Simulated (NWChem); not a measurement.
# IF (iodine monofluoride) at CCSD/jorge-DZP

Aim: the vertical ionisation energy of IF (iodine monofluoride) at CCSD/jorge-DZP, from 2 runs. 

Program for the calculation: NWChem 7.3.0.

4 further runs of the same task are left out: 4 set aside as unsound or not needed.

**Experimental background.**

Q: How long is the bond?
A: Microwave spectroscopy gives an equilibrium distance rₑ of 1.9097813 ± 0.0000038 Å, a compiled value [4] that compares directly with the minimum of a calculated potential curve. An older compiled length, 1.906 Å [5], is about 0.004 Å shorter and is best set aside.

Q: How strong is the bond?
A: Reference works give a dissociation energy of 66.2 kcal/mol [6] and an experimental bond energy of 67.0 kcal/mol [7]. The calculated well depth should lie higher than a dissociation energy from the ground vibrational level by the zero-point energy, roughly 0.9 kcal/mol. Leaving out spin-orbit coupling raises the calculated bond energy by a further 7 kcal/mol or so, mainly because the free iodine atom is then not stabilised.

Q: What is the enthalpy of formation?
A: For the gas formed from the elements, compiled values are −94.8 ± 3.8 kJ/mol at 298 K [2] and a standard value of −22.86 kcal/mol [1]; these agree within the stated uncertainty. At 0 K they are −92.9 ± 3.8 kJ/mol [2] and −22.192 ± 0.9 kcal/mol [3], which are nearly identical once converted.

Q: How much energy removes an electron?
A: The compiled first ionization energy is 10.62 eV, from experimental work of 1984 [2]. Spin-orbit splitting of the cation's ²Π ground state lowers the first threshold by roughly 0.3 eV relative to a calculation without it.

Sources

[1] a printed reference work, on standard formation enthalpies of inorganic substances
[2] a printed reference work, on gas-phase ionization energies and ion formation enthalpies
[3] a printed reference work, on enthalpies of formation of small gas molecules
[4] a printed reference work, on nuclear moments and diatomic microwave bond lengths
[5] a printed reference work, on bond force constants and lengths of diatomic molecules
[6] a printed reference work, on thermodynamic properties of gaseous interhalogen compounds
[7] a printed reference work, on polar covalence and bond energies of gaseous halides

The runs below aren't set against these values.

## 1. The molecule

IF: 2 atoms, total charge 0, spin state singlet. SMILES: `FI`. The bond length is the measured one.

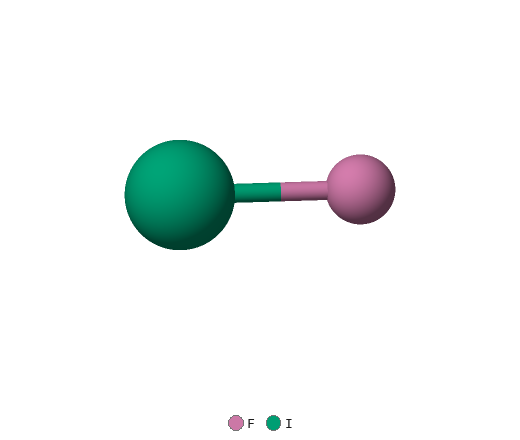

Viewed from a chosen angle; fluorine pink, iodine teal.

## 2. The energy at CCSD/jorge-DZP

Contents of fi.xyz:

```xyz
2

F      0.000000     0.000000     0.000000
I      0.000000     0.000000     1.909759
```

Contents of fi.nw:

```
start fi
memory 2200 mb

geometry noautosym nocenter noautoz
 load format xyz fi.xyz
end

basis spherical bse
 * library jorge-DZP
end

scf
 thresh 1e-08
 maxiter 80
 noprint "final vectors analysis"
end

ccsd
 freeze core 19
 maxiter 60
end

task ccsd energy
```

On the command line:

```
$ nwchem fi.nw > fi.out
```

The log of the run (excerpt; [...] marks lines left out):

```text
[...]
  functions       =    63
[...]
  wavefunction    = RHF
[...]
         Total SCF energy =  -7011.397834557560
      One-electron energy =  -9844.479484216925
      Two-electron energy =   2700.909188226872
 Nuclear repulsion energy =    132.172461432493
        Time for solution =     20.1s
[...]
 Total MP2 energy:          -7011.983043763087153
[...]
             energy      energy      error      ampl     ampl      Block
                                                time     time      time
[...]
 Total CCSD energy:          -7011.954833601981591
[...]
```

Run time: 60 s. Hardware: 1 thread of Intel Xeon Platinum 8488C (Sapphire Rapids), shared host; peak memory 0.14 GiB.

## 3. The doublet cation

Contents of fi.nw:

```
start fi
title "FI"
memory stack 880 mb heap 220 mb global 1100 mb
charge 1

geometry units angstroms noautosym nocenter noautoz
 F      0.000000     0.000000     0.000000
 I      0.000000     0.000000     1.909759
end

basis spherical bse
 F library jorge-DZP
 I library jorge-DZP
end

scf
 nopen 1
 uhf
 thresh 1e-08
 maxiter 80
 noprint "final vectors analysis"
end

tce
 scf
 ccsd
 freeze core 19
 maxiter 60
end

task tce energy
```

On the command line:

```
$ nwchem fi.nw > fi.out
```

The log of the run (excerpt; [...] marks lines left out):

```text
[...]
  functions       =    63
[...]
  wavefunction    = UHF
[...]
         Total SCF energy =  -7011.016018721865
      One electron energy =  -9823.396134991173
      Two electron energy =   2680.207654836815
 Nuclear repulsion energy =    132.172461432493
                       Sz =      0.5000
                 Sz(Sz+1) =      0.7500
                      S^2 =      0.7903
[...]
         Wavefunction type : Unrestricted Hartree-Fock
          No. of electrons :    61
[...]
         Spin multiplicity : doublet
[...]
 CCSD total energy / hartree       =     -7011.574025829364473
[...]
```

It took 85 s on 1 thread of Intel Xeon Platinum 8488C (Sapphire Rapids), shared host; peak memory 0.32 GiB.

## 4. Results

Level: CCSD/jorge-DZP, 19 core orbitals frozen.

| quantity | value |
| --- | --- |
| singlet IF: total energy | -7011.95483 Eh |
| singlet IF: correlation energy (19 core orbitals frozen) | -557.0 mEh |
| doublet cation: total energy | -7011.57403 Eh |
| doublet cation: correlation energy (19 core orbitals frozen) | -558.0 mEh |
| doublet cation: ⟨S²⟩ of the reference determinant | 0.790 |
| vertical ionisation energy (to the doublet cation) | 10.362 eV |

In words: Removing an electron at fixed nuclei costs 10.36 eV (239 kcal/mol).
